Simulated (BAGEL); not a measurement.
# CASPT2(8,8)/6-31G(d) (density fitting with qzvpp-jkfit, spherical functions) run of NaBr (SMILES [Na][Br])

Aim: the energy change on altering one bond length of NaBr at CASPT2(8,8)/6-31G* (density fitting with qzvpp-jkfit, spherical functions), from 2 runs. 

The results are computed with BAGEL 1.2.2.

1 further run of the same task is left out (set aside as unsound or not needed).

**Experimental background.**

The values below are compiled figures from reference works for the free diatomic molecule, not for the rock-salt crystal. They serve as a general guide rather than as fine tests of a calculation.

The equilibrium bond length is $250.2\ \mathrm{pm}$ for $\mathrm{Na^{79}Br}$ [3]; a rounded value of $2.50\ \text{Å}$ is also given [2].

The electric dipole moment is listed as $9.09\ \mathrm{D}$ [2], as $9.12\ \mathrm{D}$ [4] and, for $\mathrm{Na^{79}Br}$, as $30.44 \times 10^{-30}\ \mathrm{C\,m}$ [3]. All three correspond to about $9.1\ \mathrm{D}$.

For the stretching vibration, the harmonic frequency is given as $302\ \mathrm{cm^{-1}}$ [6]. The value of $298.5\ \mathrm{cm^{-1}}$ for $\mathrm{Na^{79}Br}$ [3] is listed as a fundamental but is most likely a harmonic frequency too. Anharmonicity places the true fundamental roughly 2 to 3 $\mathrm{cm^{-1}}$ below the harmonic frequency, so both values are best compared with a calculated harmonic frequency.

The dissociation energy $D_e$ of $\mathrm{Na^{79}Br}$ to neutral atoms is $360\ \mathrm{kJ\,mol^{-1}}$ [3]. An experimental bond energy of $88.5\ \mathrm{kcal\,mol^{-1}}$ [5] is higher by about $10\ \mathrm{kJ\,mol^{-1}}$. Two corrections matter in a comparison with theory. Zero-point motion makes the energy measured from the lowest vibrational level about $2\ \mathrm{kJ\,mol^{-1}}$ smaller than $D_e$. Spin-orbit splitting in the free bromine atom lowers the dissociation limit, so that a calculation without it overestimates the dissociation energy by about $15\ \mathrm{kJ\,mol^{-1}}$.

The electron affinity of the molecule is $0.788 \pm 0.01\ \mathrm{eV}$ [1]. The nuclear quadrupole coupling constant of $^{79}\mathrm{Br}$ has a magnitude of about $58\ \mathrm{MHz}$ [7], a rounded older value.

Sources

[1] a printed reference work, on electron affinities of molecules and radicals
[2] a printed reference work, on thermodynamic properties and molecular dipole moments tables
[3] a printed reference work, on ionic bonding in gas-phase alkali halide molecules
[4] a printed reference work, on molecular shape, bond polarity and dipole moments
[5] a printed reference work, on polar covalence and bond energies of gaseous halides
[6] a printed reference work, on vibrational frequencies versus valence and coordination number
[7] a printed reference work, on nuclear quadrupole coupling in diatomic halides

This is context; the session makes no direct comparison.

### Step 1. The system as given

NaBr has 2 atoms, charge 0, and is taken as a singlet. SMILES: `[Na][Br]`. Geometry: relaxed at PBE0-D4/def2-TZVP.

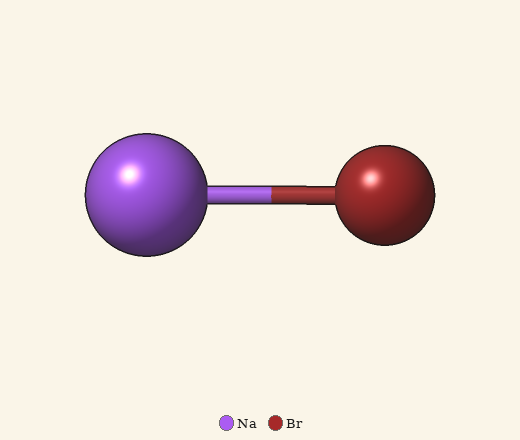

Viewed from a chosen angle; sodium purple, bromine red.

### Step 2. The energy at CASPT2(8,8)/6-31G(d) (density fitting with qzvpp-jkfit, spherical functions)

Contents of caspt2.json:

```json
{ "bagel": [

{
  "title": "molecule",
  "basis": "6-31gs.json",
  "df_basis": "qzvpp-jkfit",
  "angstrom": "true",
  "geometry": [
    { "atom": "Na", "xyz": [       1.067110,      -0.379380,       0.537360 ] },
    { "atom": "Br", "xyz": [      -1.067110,       0.379380,      -0.537360 ] }
  ]
},

{ "title": "hf" },

{ "title": "casscf", "nstate": 1, "nact": 8, "nclosed": 19, "nspin": 0, "maxiter": 200, "natocc": "true" },

{ "title": "print", "file": "orbitals.molden", "orbitals": "true" },

{ "title": "smith", "method": "caspt2", "ms": "true", "xms": "true", "sssr": "true", "shift": 0.0, "ncore": 10 }

]}
```

The basis set 6-31G* is read from a file made from the Basis Set Exchange's data (not shown).

On the command line:

```sh
$ BAGEL_NUM_THREADS=1 BAGEL caspt2.json > caspt2.out
```

What it wrote:

```text
* using 1 threads per process

  ===============================================================
  ===============================================================

  *** Geometry ***

  { "atom" : "Na", "xyz" : [      2.016546,     -0.716924,      1.015463 ] },
  { "atom" : "Br", "xyz" : [     -2.016546,      0.716924,     -1.015463 ] },

  Number of auxiliary basis functions:      378

  Since a DF basis is specified, we compute 2- and 3-index integrals:
    o Being stored without compression. Storage requirement is 0.008 GB

  Number of basis functions:       50
  Number of electrons      :       46

    * METHOD: MOLECULE                             0.13

  *** RHF ***

  === Nuclear Repulsion ===
    81.2619592605

      * DIIS with orbital gradients will be used.

  === RHF iteration (6-31gs.json) ===
      0      -2733.99111774          0.00890531           0.03
      1      -2734.02355436          0.00561461           0.03
      2      -2734.02785977          0.00035656           0.03
      3      -2734.02794812          0.00010383           0.03
      4      -2734.02795567          0.00002288           0.03
      5      -2734.02795603          0.00000497           0.03
      6      -2734.02795605          0.00000153           0.03
      7      -2734.02795605          0.00000036           0.03
      8      -2734.02795605          0.00000006           0.03
      9      -2734.02795605          0.00000002           0.03
     10      -2734.02795605          0.00000000           0.03
    * SCF iteration converged.

    * Permanent dipole moment:
           (   -3.201764,     1.138294,    -1.612299) a.u.

    * METHOD: HF                                   0.48

  ---------------------------
      CASSCF calculation
  ---------------------------

    * nstate   :      1
    * nclosed  :     19
    * nact     :      8
    * nvirt    :     23
  === CASSCF iteration (6-31gs.json) ===

    * Using the second-order algorithm

      0  0     -2734.02850807     2.11e-04      0.05

      1  0     -2734.02906804     2.74e-04      0.24

      2  0     -2734.03057444     5.94e-04      0.22

      3  0     -2734.04829488     1.56e-03      0.22

      4  0     -2734.06059444     6.73e-04      0.22

[... 43 lines of this table left out ...]

     27  0     -2734.07645669     1.23e-08      0.20

     28  0     -2734.07645669     6.67e-09      0.21

    * Second-order optimization converged. *

     guess   0:   closed 1111....             open ........

  === FCI iteration ===

      0  0     -2734.02769089     4.44e-03      0.00
      1  0     -2734.07423956     1.11e-03      0.00
      2  0     -2734.07635420     2.27e-04      0.00
      3  0     -2734.07644988     5.70e-05      0.00
      4  0     -2734.07645622     1.60e-05      0.00
      5  0     -2734.07645667     3.46e-06      0.00
      6  0     -2734.07645669     7.49e-07      0.00
      7  0     -2734.07645669     1.68e-07      0.00
      8  0     -2734.07645669     4.06e-08      0.00
      9  0     -2734.07645669     7.88e-09      0.00
     10  0     -2734.07645669     1.37e-09      0.00
     11  0     -2734.07645669     2.48e-10      0.00
     12  0 *   -2734.07645669     4.94e-11      0.00

     * ci vector, state   0, <S^2> = 0.0000
       2222....     0.9872583817
       222.2...    -0.0504066257

    * METHOD: CASSCF                               6.35

    * METHOD: PRINT                                0.01

  === SMITH program ===

    * freezing 10 orbitals

    * Approximate memory requirement for SMITH calulation per MPI process:
      o Storage requirement for T-amplitude, lambda, and residual is 0.00 GB
      o Storage requirement for MO integrals is 0.00 GB
    * Calculating and saving rdm4f

    * Zeroth order energy : state  0       -3.7325819837

    * CASPT2 iteration is performed using redundant basis

      ---- iteration ----

        0    -0.21294212     0.00653902      0.10
        1    -0.21391733     0.00072500      0.10
        2    -0.21394366     0.00011277      0.11
        3    -0.21394414     0.00001721      0.10
        4    -0.21394416     0.00000377      0.10
        5    -0.21394416     0.00000042      0.10

      -------------------

    * CASPT2 energy : state  0    -2734.2904008579
        reference weight              0.9572822231

    * METHOD: SMITH                                1.82

  ===============================================================
```

Wall time 9.3 s (1 thread of Arm Neoverse V2, shared host); peak memory 0.29 GiB.

### Step 3. The distorted shape

Contents of caspt2.json:

```json
{ "bagel" : [

{
  "title" : "molecule",
  "basis" : "6-31gs.json",
  "df_basis" : "qzvpp-jkfit",
  "angstrom" : true,
  "geometry" : [
    { "atom" : "Na", "xyz" : [       1.387256,      -0.493199,       0.698575 ] },
    { "atom" : "Br", "xyz" : [      -1.067110,       0.379380,      -0.537360 ] }
  ]
},

{
  "title" : "hf"
},

{
  "title" : "casscf",
  "nstate" : 1,
  "nact" : 8,
  "nclosed" : 19,
  "maxiter" : 200,
  "natocc" : true
},

{
  "title" : "print",
  "file" : "orbitals.molden",
  "orbitals" : true
},

{
  "title" : "smith",
  "method" : "caspt2",
  "ms" : true,
  "xms" : true,
  "sssr" : true,
  "shift" : 0.0,
  "ncore" : 10
}

]}
```

The basis set 6-31G* is read from a file made from the Basis Set Exchange's data (not shown).

On the command line:

```sh
$ BAGEL_NUM_THREADS=1 BAGEL caspt2.json > caspt2.out
```

What it wrote:

```text
* using 1 threads per process

  ===============================================================
  ===============================================================

  *** Geometry ***

  { "atom" : "Na", "xyz" : [      2.621534,     -0.932011,      1.320115 ] },
  { "atom" : "Br", "xyz" : [     -2.016546,      0.716924,     -1.015463 ] },

  Number of auxiliary basis functions:      378

  Since a DF basis is specified, we compute 2- and 3-index integrals:
    o Being stored without compression. Storage requirement is 0.008 GB

  Number of basis functions:       50
  Number of electrons      :       46

    * METHOD: MOLECULE                             0.12

  *** RHF ***

  === Nuclear Repulsion ===
    70.6621914213

      * DIIS with orbital gradients will be used.

  === RHF iteration (6-31gs.json) ===
      0      -2733.98151104          0.00878356           0.03
      1      -2734.01517848          0.00568381           0.03
      2      -2734.01988053          0.00040912           0.02
      3      -2734.02000942          0.00013965           0.02
      4      -2734.02002618          0.00003597           0.02
      5      -2734.02002735          0.00000819           0.02
      6      -2734.02002740          0.00000216           0.02
      7      -2734.02002741          0.00000046           0.02
      8      -2734.02002741          0.00000007           0.02
      9      -2734.02002741          0.00000002           0.02
     10      -2734.02002741          0.00000001           0.02
    * SCF iteration converged.

    * Permanent dipole moment:
           (   -3.769340,     1.340080,    -1.898111) a.u.

    * METHOD: HF                                   0.41

  ---------------------------
      CASSCF calculation
  ---------------------------

    * nstate   :      1
    * nclosed  :     19
    * nact     :      8
    * nvirt    :     23
  === CASSCF iteration (6-31gs.json) ===

    * Using the second-order algorithm

      0  0     -2734.02068529     2.72e-04      0.04

      1  0     -2734.03431130     2.13e-03      0.22

      2  0     -2734.04928047     9.50e-04      0.19

      3  0     -2734.05820335     3.96e-04      0.17

      4  0     -2734.06055938     4.12e-04      0.17

[... 41 lines of this table left out ...]

     26  0     -2734.06891010     1.19e-08      0.16

     27  0     -2734.06891010     6.83e-09      0.16

    * Second-order optimization converged. *

     guess   0:   closed 1111....             open ........

  === FCI iteration ===

      0  0     -2734.01964121     4.47e-03      0.00
      1  0     -2734.06596094     1.19e-03      0.00
      2  0     -2734.06869297     3.03e-04      0.00
      3  0     -2734.06888916     9.68e-05      0.00
      4  0     -2734.06890838     2.92e-05      0.00
      5  0     -2734.06891000     7.27e-06      0.00
      6  0     -2734.06891010     1.75e-06      0.00
      7  0     -2734.06891010     4.06e-07      0.00
      8  0     -2734.06891010     1.03e-07      0.00
      9  0     -2734.06891010     1.89e-08      0.00
     10  0     -2734.06891010     3.15e-09      0.00
     11  0     -2734.06891010     6.57e-10      0.00
     12  0     -2734.06891010     1.63e-10      0.00
     13  0 *   -2734.06891010     3.14e-11      0.00

     * ci vector, state   0, <S^2> = 0.0000
       2222....    -0.9868116089
       222.2...     0.0643120757

    * METHOD: CASSCF                               4.75

    * METHOD: PRINT                                0.01

  === SMITH program ===

    * freezing 10 orbitals

    * Approximate memory requirement for SMITH calulation per MPI process:
      o Storage requirement for T-amplitude, lambda, and residual is 0.00 GB
      o Storage requirement for MO integrals is 0.00 GB
    * Calculating and saving rdm4f

    * Zeroth order energy : state  0       -3.5915842450

    * CASPT2 iteration is performed using redundant basis

      ---- iteration ----

        0    -0.21222804     0.00590407      0.09
        1    -0.21306080     0.00062866      0.09
        2    -0.21308230     0.00010570      0.09
        3    -0.21308280     0.00001624      0.08
        4    -0.21308282     0.00000349      0.08
        5    -0.21308282     0.00000043      0.08

      -------------------

    * CASPT2 energy : state  0    -2734.2819929245
        reference weight              0.9572429378

    * METHOD: SMITH                                1.51

  ===============================================================
```

Run time: 7.2 s. Hardware: 1 thread of Arm Neoverse V2, shared host; peak memory 0.28 GiB.

### Step 4. Results

Level: CASPT2(8,8)/6-31G* (density fitting with qzvpp-jkfit, spherical functions), 10 core orbitals frozen.

| quantity | value |
| --- | --- |
| first shape: total energy | -2734.29040 Eh |
| distorted shape: total energy | -2734.28199 Eh |
| energy change with the Na1–Br2 bond stretched from 2.507 to 2.883 Å | 0.229 eV |

In words: With the Na1–Br2 bond stretched from 2.507 to 2.883 Å the energy rises by 0.23 eV (5.3 kcal/mol). The first shape isn't relaxed at this level, so the change isn't measured from a minimum.
